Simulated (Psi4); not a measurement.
**Cu2 (SMILES [Cu][Cu]) at HSE06/def2-SVPD**

What is the energy change on altering one bond length of Cu2 at HSE06/def2-SVPD? 

The calculation is run with Psi4 1.11.

7 further runs of the same task are left out: 6 that didn't finish, 1 set aside as unsound or not needed.

**Experimental background.**

The values below describe the free Cu₂ molecule and are all taken from reference works. The spectroscopic constants refer to its ¹Σg⁺ ground state.

Supersonic beam spectroscopy, applied to dimers in a jet, gives a first ionisation potential of 7.894 ± 0.015 eV [2]. A second compilation lists 7.90 eV [1], the same within that uncertainty. The jet work also gives a harmonic stretching frequency of 266.1 cm⁻¹ [2]. Compiled spectroscopic data put ωe at 266.4 cm⁻¹ [6], while another value from gas-phase spectroscopy is 264.55 cm⁻¹ [3]. These three frequencies span just under 2 cm⁻¹.

Optical spectroscopy of the gas-phase dimer gives an equilibrium bond length of 2.220 Å [2]. A compiled distance of 4.19 a.u. [7] agrees with this to within 0.01 Å. Another compilation has 2.21 Å [6], slightly below the usual 2.22 Å and possibly truncated, so 2.220 Å is the better reference.

High-temperature mass spectrometry gives a dissociation energy D₀ of 2.04 eV, corrected to 0 K with partition functions [3]. Compiled bond energies of 46 kcal/mol [4] and 45 ± 2 kcal/mol [5] correspond to about 2.0 eV, and the mass-spectrometric result lies right at the upper limit of the range quoted for the latter. A well depth Dₑ calculated with fixed nuclei should be compared with D₀ only after subtracting the zero-point energy of the stretch, about 0.02 eV.

Thermochemical tables give a standard enthalpy of formation of 484.2 kJ/mol for the gaseous dimer [8]. This is measured from solid copper, so it combines the cost of vaporising two atoms with the energy regained when they bind, and is not itself a bond energy.

Sources

[1] a printed reference work, on ionic radii, ionisation potentials and electron affinities
[2] a printed reference work, on bond lengths and energies of transition metal dimers
[3] a printed reference work, on spectroscopic constants of transition-metal dimer molecules
[4] a printed reference work, on lone pairs, electronegativity and diatomic bond energies
[5] a printed reference work, on relativistic effects in heavy metal hydrides and dimers
[6] a printed reference work, on molecular orbitals and spectroscopic parameters of dimers
[7] a printed reference work, on real-space finite-difference calculations of diatomic molecules
[8] a printed reference work, on standard thermodynamic properties of inorganic substances

The runs below aren't set against these values.

**1. Starting point**

Cu2: 2 atoms, total charge 0, spin state singlet. As SMILES, `[Cu][Cu]`. The bond length is the measured one.

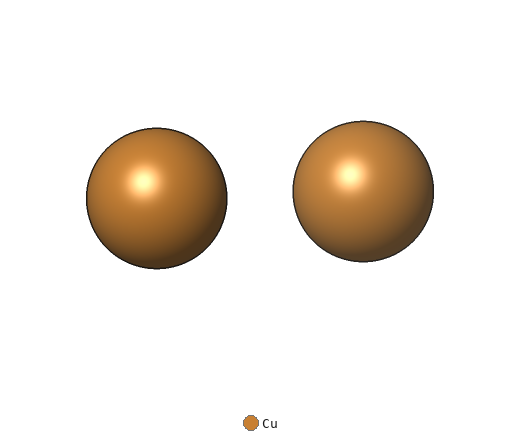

The structure, seen from a chosen angle (copper orange).

**2. Energy and gradient at HSE06/def2-SVPD**

cu2.dat reads:

```
memory 1600 MB

molecule {
  Cu     0.00000000     0.00000000     0.00000000
  Cu     0.00000000     0.00000000     4.19462508
  units au
  symmetry c1
}

set basis def2-SVPD
set puream true
set e_convergence 1e-09
set d_convergence 1e-08
set scf_type pk
set dft_radial_points 99
set dft_spherical_points 590

energy_value = gradient('hse06')
```

Launch:

```console
$ psi4 cu2.dat cu2.out -n 1
```

cu2.out:

```text
[...]
  Running in c1 symmetry.
[...]
  Nuclear repulsion =  200.494676868713157
[...]
  Multiplicity = 1
[...]
  Nalpha       = 29
  Nbeta        = 29
[...]
    Number of basis functions: 68
[...]
   @RKS iter   1: -3276.00987914721782   -1.12410e+00   4.29832e-02 ADIIS/DIIS
[...]
   @RKS iter  11: -3280.07065059127808   -3.63798e-11   4.59821e-09 DIIS
[...]
    Orbital Energies [Eh]
    ---------------------
    Doubly Occupied:
       1A   -323.283192     2A   -323.283161     3A    -38.876783
       4A    -38.876760     5A    -34.052062     6A    -34.052062
       7A    -34.050127     8A    -34.050127     9A    -34.050108
      10A    -34.050108    11A     -4.276494    12A     -4.275787
      13A     -2.761030    14A     -2.755256    15A     -2.751808
      16A     -2.751808    17A     -2.751295    18A     -2.751295
      19A     -0.256309    20A     -0.240940    21A     -0.240940
      22A     -0.221342    23A     -0.221342    24A     -0.214879
      25A     -0.214879    26A     -0.206356    27A     -0.206356
      28A     -0.202360    29A     -0.184841
[...]
  @RKS Final Energy: -3280.07065059127808
   => Energetics <=
    Nuclear Repulsion Energy =            200.4946768687131566
    One-Electron Energy =               -4976.9341753638518639
    Two-Electron Energy =                1598.4133063719391430
    DFT Exchange-Correlation Energy =    -102.0444584680786448
    Empirical Dispersion Energy =           0.0000000000000000
    VV10 Nonlocal Energy =                  0.0000000000000000
    Total Energy =                      -3280.0706505912780813
[...]
 Multipole Moments:
 ------------------------------------------------------------------------------------
     Multipole            Electronic (a.u.)      Nuclear  (a.u.)        Total (a.u.)
 ------------------------------------------------------------------------------------
 L = 1.  Multiply by 2.5417464519 to convert [e a0] to [Debye]
 Dipole X            :         -0.0000000            0.0000000           -0.0000000
 Dipole Y            :         -0.0000000            0.0000000           -0.0000000
 Dipole Z            :         -0.0000000            0.0000000           -0.0000000
 Magnitude           :                                                    0.0000000
[...]
  -Total Gradient:
     Atom            X                  Y                   Z
    ------   -----------------  -----------------  -----------------
       1        0.000000000001    -0.000000000000     0.000532311817
       2        0.000000000002    -0.000000000000    -0.000532311191
[...]
```

Run time: 40 s. Hardware: 1 thread of Intel Xeon at 2.50GHz (Skylake/Cascade Lake), shared host; peak memory 0.44 GiB.

**3. The distorted shape at the same level**

run.py reads:

```python
import numpy as np
from ase.calculators.psi4 import Psi4
from ase import Atoms

a = Atoms(['Cu', 'Cu'], positions=[
    [0.000000, 0.000000, -1.775800],
    [0.000000, 0.000000, 2.219700],
])
calc = Psi4(atoms=a, method='hse06', basis='def2-SVPD', memory='1600MB', num_threads=1, charge=0, multiplicity=1, label='psi4-calc')
calc.psi4.set_options({'puream': True, 'e_convergence': 1e-09, 'd_convergence': 1e-08, 'scf_type': 'pk', 'dft_radial_points': 99, 'dft_spherical_points': 590})
a.calc = calc

forces = a.get_forces()
print(f'energy: {a.get_potential_energy():.6f} eV')
print('forces / eV A^-1')
print(np.round(forces, 5))
```

Launch:

```console
$ python run.py
```

psi4-calc.dat:

```text
[...]
  Running in c1 symmetry.
[...]
  Nuclear repulsion =  111.384816461887127
[...]
  Multiplicity = 1
[...]
  Nalpha       = 29
  Nbeta        = 29
[...]
    Number of basis functions: 68
[...]
   @RKS iter   1: -3276.08532036956103   -1.98811e+00   4.17440e-02 DIIS/ADIIS
[...]
   @RKS iter  12: -3279.99194737355901   -2.01908e-10   8.56076e-09 DIIS
[...]
    Orbital Energies [Eh]
    ---------------------
    Doubly Occupied:
       1A   -323.266374     2A   -323.266367     3A    -38.857517
       4A    -38.857509     5A    -34.031812     6A    -34.031812
       7A    -34.031810     8A    -34.031810     9A    -34.031623
      10A    -34.031614    11A     -4.264385    12A     -4.264381
      13A     -2.743361    14A     -2.743333    15A     -2.743168
      16A     -2.743168    17A     -2.743165    18A     -2.743165
      19A     -0.213380    20A     -0.213380    21A     -0.213376
      22A     -0.213375    23A     -0.213360    24A     -0.213359
      25A     -0.213251    26A     -0.213251    27A     -0.213181
      28A     -0.212962    29A     -0.154652
[...]
  @RKS Final Energy: -3279.99194737355901
   => Energetics <=
    Nuclear Repulsion Energy =            111.3848164618871266
    One-Electron Energy =               -4799.3508832460165650
    Two-Electron Energy =                1510.0134581827037437
    DFT Exchange-Correlation Energy =    -102.0393387721336751
    Empirical Dispersion Energy =           0.0000000000000000
    VV10 Nonlocal Energy =                  0.0000000000000000
    Total Energy =                      -3279.9919473735590145
[...]
 Multipole Moments:
 ------------------------------------------------------------------------------------
     Multipole            Electronic (a.u.)      Nuclear  (a.u.)        Total (a.u.)
 ------------------------------------------------------------------------------------
 L = 1.  Multiply by 2.5417464519 to convert [e a0] to [Debye]
 Dipole X            :          0.0000000            0.0000000            0.0000000
 Dipole Y            :         -0.0000000            0.0000000           -0.0000000
 Dipole Z            :          0.0000001            0.0000000            0.0000001
 Magnitude           :                                                    0.0000001
[...]
  -Total Gradient:
     Atom            X                  Y                   Z
    ------   -----------------  -----------------  -----------------
       1        0.000000000000    -0.000000000000    -0.015757707079
       2       -0.000000000000     0.000000000000     0.015757707077
[...]
```

On the terminal:

```text
energy: -89253.127037 eV
forces / eV A^-1
[[-0.       0.       0.81029]
 [ 0.      -0.      -0.81029]]
```

It took 34 s on 1 thread of Intel Xeon at 2.50GHz (Skylake/Cascade Lake), shared host; peak memory 0.45 GiB.

**4. Outcome**

Level: HSE06/def2-SVPD.

```
                                                           quantity           value
                                          first shape: total energy  -3280.07065 Eh
                                         first shape: dipole moment          0.00 D
                                           first shape: HOMO energy        -5.03 eV
                                           first shape: LUMO energy        -2.21 eV
                                         first shape: HOMO–LUMO gap         2.82 eV
                              first shape: largest force on an atom      0.027 eV/Å
                                      distorted shape: total energy  -3279.99195 Eh
                                     distorted shape: dipole moment          0.00 D
                                       distorted shape: HOMO energy        -4.21 eV
                                       distorted shape: LUMO energy        -3.21 eV
                                     distorted shape: HOMO–LUMO gap         1.00 eV
                          distorted shape: largest force on an atom      0.810 eV/Å
energy change with the Cu1–Cu2 bond stretched from 2.220 to 3.995 Å        2.142 eV
```

What this shows: One bond (distorted shape) is far stretched, which a spin-restricted single reference describes badly; a broken-symmetry solution may lie lower. With the Cu1–Cu2 bond stretched from 2.220 to 3.995 Å the energy rises by 2.14 eV (49 kcal/mol). A restricted reference can't describe the breaking bond well at this length.
